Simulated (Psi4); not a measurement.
**C3H4 (cyclopropene): FNO-CCSD(T)/cc-pVDZ (occ tolerance 0.0003, sweep point 2)**

What is the energy change on altering one bond length of C3H4 (cyclopropene) at FNO-CCSD(T)/cc-pVDZ (occ tolerance 0.0003, sweep point 2)? 

Program for the calculation: Psi4 1.11.

**Experimental background.**

Cyclopropene, C₃H₄: gas-phase structure, dipole moment and proton coupling

Cyclopropene is a planar three-membered carbon ring of C₂ᵥ symmetry, in which a C=C double bond of 1.2934 ± 0.0003 Å is closed by a methylene group through two equal C–C single bonds of 1.5051 ± 0.0003 Å [1]. These lengths imply a ring angle of only about 51° at the methylene carbon. The olefinic C–H bonds measure 1.0719 ± 0.0006 Å and the methylene C–H bonds 1.0853 ± 0.0008 Å [1]. The olefinic hydrogens are bent far outward, with an H–C=C angle of 149.95 ± 0.06°, while the methylene H–C–H angle is 114.32 ± 0.12° [1].

All these parameters are compiled values from microwave spectroscopy of the gas. They belong to the rₘ(ρ) structure, in which the moments of inertia of the isotopologues are scaled to remove most of the vibrational contribution, so they are best compared with a computed equilibrium geometry.

The total dipole moment of the free molecule is 0.45 D, a compiled value [2]; by symmetry it lies along the twofold axis. The three-bond coupling between the two olefinic protons, from ¹H NMR, probably in solution rather than the gas, is compiled as 1.3 Hz [3]. This is far below the roughly 10 Hz usual for cis protons on an open-chain double bond, a reduction commonly attributed to the wide H–C=C angles.

Sources

[1] a printed reference work, on gas-phase structures of small organic molecules
[2] a printed reference work, on calculated versus experimental dipole moments of hydrocarbons
[3] a printed reference work, on proton NMR spin systems and coupling constants

This is context; the session makes no direct comparison.

### Step 1. The structure to begin with

C3H4: 7 atoms, total charge 0, spin state singlet. As SMILES, `C1=CC1`. The shape is that of a PBE0-D4/def2-TZVP optimisation.

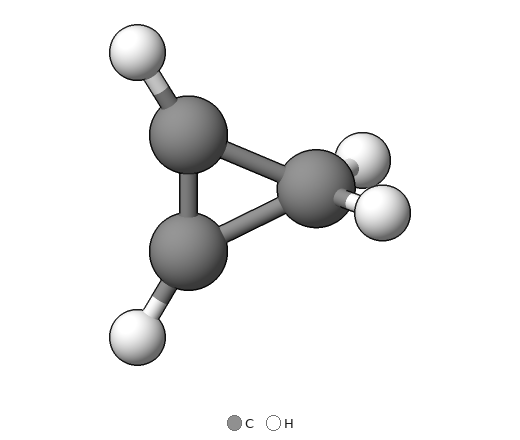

The structure, seen from a chosen angle (carbon grey, hydrogen white).

### Step 2. A single-point energy at FNO-CCSD(T)/cc-pVDZ (occ tolerance 0.0003, sweep point 2)

File c3h4.dat:

```
memory 1.6 GB

molecule {
  0 1
  C     -0.752090    -0.248530    -0.376670
  C      0.214970     0.558440    -0.641260
  C      0.341100    -0.196810     0.646440
  H     -1.695090    -0.691520    -0.647080
  H      0.670660     1.282600    -1.294370
  H      0.170440     0.318020     1.592540
  H      1.050010    -1.022200     0.720390
  symmetry c1
}

set {
  basis cc-pVDZ
  puream true
  scf_type pk
  num_frozen_docc 3
  occ_tolerance 0.0003
}

e = energy('fno-ccsd(t)')
print_variables()
```

Started as:

```console
$ psi4 -i c3h4.dat -o c3h4.out -n 1
```

c3h4.out:

```text
[...]
  Running in c1 symmetry.
[...]
  Nuclear repulsion =   64.112493711741223
[...]
  Multiplicity = 1
[...]
  Nalpha       = 11
  Nbeta        = 11
[...]
    Number of basis functions: 62
[...]
   @RHF iter   1:  -115.78051129185494   -4.23320e-01   4.59747e-03 ADIIS/DIIS
[...]
   @RHF iter  10:  -115.83299417567352   -3.39639e-12   3.37858e-09 DIIS
[...]
    Orbital Energies [Eh]
    ---------------------
    Doubly Occupied:
       1A    -11.247930     2A    -11.245708     3A    -11.243026
       4A     -1.162902     5A     -0.822168     6A     -0.764960
       7A     -0.679042     8A     -0.594629     9A     -0.491153
      10A     -0.420162    11A     -0.356072
[...]
  @RHF Final Energy:  -115.83299417567352
   => Energetics <=
    Nuclear Repulsion Energy =             64.1124937117412230
    One-Electron Energy =                -281.8354728497496922
    Two-Electron Energy =                 101.8899849623349496
    Total Energy =                       -115.8329941756735195
[...]
 Multipole Moments:
 ------------------------------------------------------------------------------------
     Multipole            Electronic (a.u.)      Nuclear  (a.u.)        Total (a.u.)
 ------------------------------------------------------------------------------------
 L = 1.  Multiply by 2.5417464519 to convert [e a0] to [Debye]
 Dipole X            :         -0.4798486            0.3856001           -0.0942485
 Dipole Y            :          0.2768661           -0.2224843            0.0543818
 Dipole Z            :         -0.9093785            0.7307669           -0.1786116
 Magnitude           :                                                    0.2091465
[...]
      * MP2 total energy:                   -116.232715375367
[...]
      * MP2 total energy:                   -116.232715375367
[...]
      * MP3 total energy:                   -116.257886772709
[...]
      * CCSD total energy:                  -116.262586773876
[...]
      * CCSD(T) total energy                -116.278014167667
[...]
```

It took 9.6 s on 1 thread of AMD EPYC 7R43 (Zen 3), shared host; peak memory 0.31 GiB.

### Step 3. The distorted shape, same level

File calc.inp:

```
memory 1.6 GB

molecule mol {
  0 1
  C     -0.666762    -0.505939    -0.849710
  C      0.300298     0.301031    -1.114300
  C      0.426428    -0.454219     0.173400
  H     -1.609762    -0.948929    -1.120120
  H      0.755988     1.025191    -1.767410
  H      0.170440     0.318020     1.592540
  H      1.135338    -1.279609     0.247350
  units angstrom
  symmetry c1
}

set {
  basis           cc-pVDZ
  puream          true
  scf_type        pk
  num_frozen_docc 3
  occ_tolerance   0.0003
}

E, wfn = energy('fno-ccsd(t)', return_wfn=True)
print_variables()
```

Started as:

```console
$ psi4 -i calc.inp -o calc.out -n 1
```

calc.out:

```text
[...]
  Running in c1 symmetry.
[...]
  Nuclear repulsion =   62.560162934988284
[...]
  Multiplicity = 1
[...]
  Nalpha       = 11
  Nbeta        = 11
[...]
    Number of basis functions: 62
[...]
   @RHF iter   1:  -115.69672306688508   -5.90248e-01   4.47597e-03 ADIIS/DIIS
[...]
   @RHF iter  11:  -115.75385680755647   -7.03437e-12   5.80077e-09 DIIS
[...]
    Orbital Energies [Eh]
    ---------------------
    Doubly Occupied:
       1A    -11.296307     2A    -11.266388     3A    -11.264227
       4A     -1.177303     5A     -0.805173     6A     -0.779225
       7A     -0.686011     8A     -0.548362     9A     -0.477263
      10A     -0.435814    11A     -0.338571
[...]
  @RHF Final Energy:  -115.75385680755647
   => Energetics <=
    Nuclear Repulsion Energy =             62.5601629349882842
    One-Electron Energy =                -278.4787546371226199
    Two-Electron Energy =                 100.1647348945778617
    Total Energy =                       -115.7538568075564740
[...]
 Multipole Moments:
 ------------------------------------------------------------------------------------
     Multipole            Electronic (a.u.)      Nuclear  (a.u.)        Total (a.u.)
 ------------------------------------------------------------------------------------
 L = 1.  Multiply by 2.5417464519 to convert [e a0] to [Debye]
 Dipole X            :         -0.4119418            0.3136632           -0.0982786
 Dipole Y            :         -0.1000504           -0.0054723           -0.1055227
 Dipole Z            :         -1.8105098            1.1295693           -0.6809404
 Magnitude           :                                                    0.6960414
[...]
      * MP2 total energy:                   -116.159882879404
[...]
      * MP2 total energy:                   -116.159882879404
[...]
      * MP3 total energy:                   -116.185774717774
[...]
      * CCSD total energy:                  -116.192873245267
[...]
      * CCSD(T) total energy                -116.210264289910
[...]
```

Run time: 11 s. Hardware: 1 thread of AMD EPYC 7R43 (Zen 3), shared host; peak memory 0.31 GiB.

### Step 4. Results

At FNO-CCSD(T)/cc-pVDZ (occ tolerance 0.0003, sweep point 2), 3 core orbitals frozen:

| quantity | value |
| --- | --- |
| first shape: total energy | -116.27801 Eh |
| first shape: HOMO energy (Hartree–Fock orbitals) | -9.69 eV |
| first shape: LUMO energy (Hartree–Fock orbitals) | 4.63 eV |
| first shape: HOMO–LUMO gap (Hartree–Fock orbitals) | 14.32 eV |
| first shape: correlation energy (3 core orbitals frozen) | -445.0 mEh |
| first shape: (T) correction | -15.43 mEh |
| first shape: T1 diagnostic | 0.009 |
| distorted shape: total energy | -116.21026 Eh |
| distorted shape: HOMO energy (Hartree–Fock orbitals) | -9.21 eV |
| distorted shape: LUMO energy (Hartree–Fock orbitals) | 4.34 eV |
| distorted shape: HOMO–LUMO gap (Hartree–Fock orbitals) | 13.55 eV |
| distorted shape: correlation energy (3 core orbitals frozen) | -456.4 mEh |
| distorted shape: (T) correction | -17.39 mEh |
| distorted shape: T1 diagnostic | 0.012 |
| energy change with the C3–H6 bond stretched from 1.091 to 1.636 Å | 1.844 eV |

In words: With the C3–H6 bond stretched from 1.091 to 1.636 Å the energy rises by 1.84 eV (43 kcal/mol). The first shape isn't relaxed at this level, so the change isn't measured from a minimum. The triples (first shape) make up 3.5 % of the correlation energy. The triples (distorted shape) make up 3.8 % of the correlation energy.
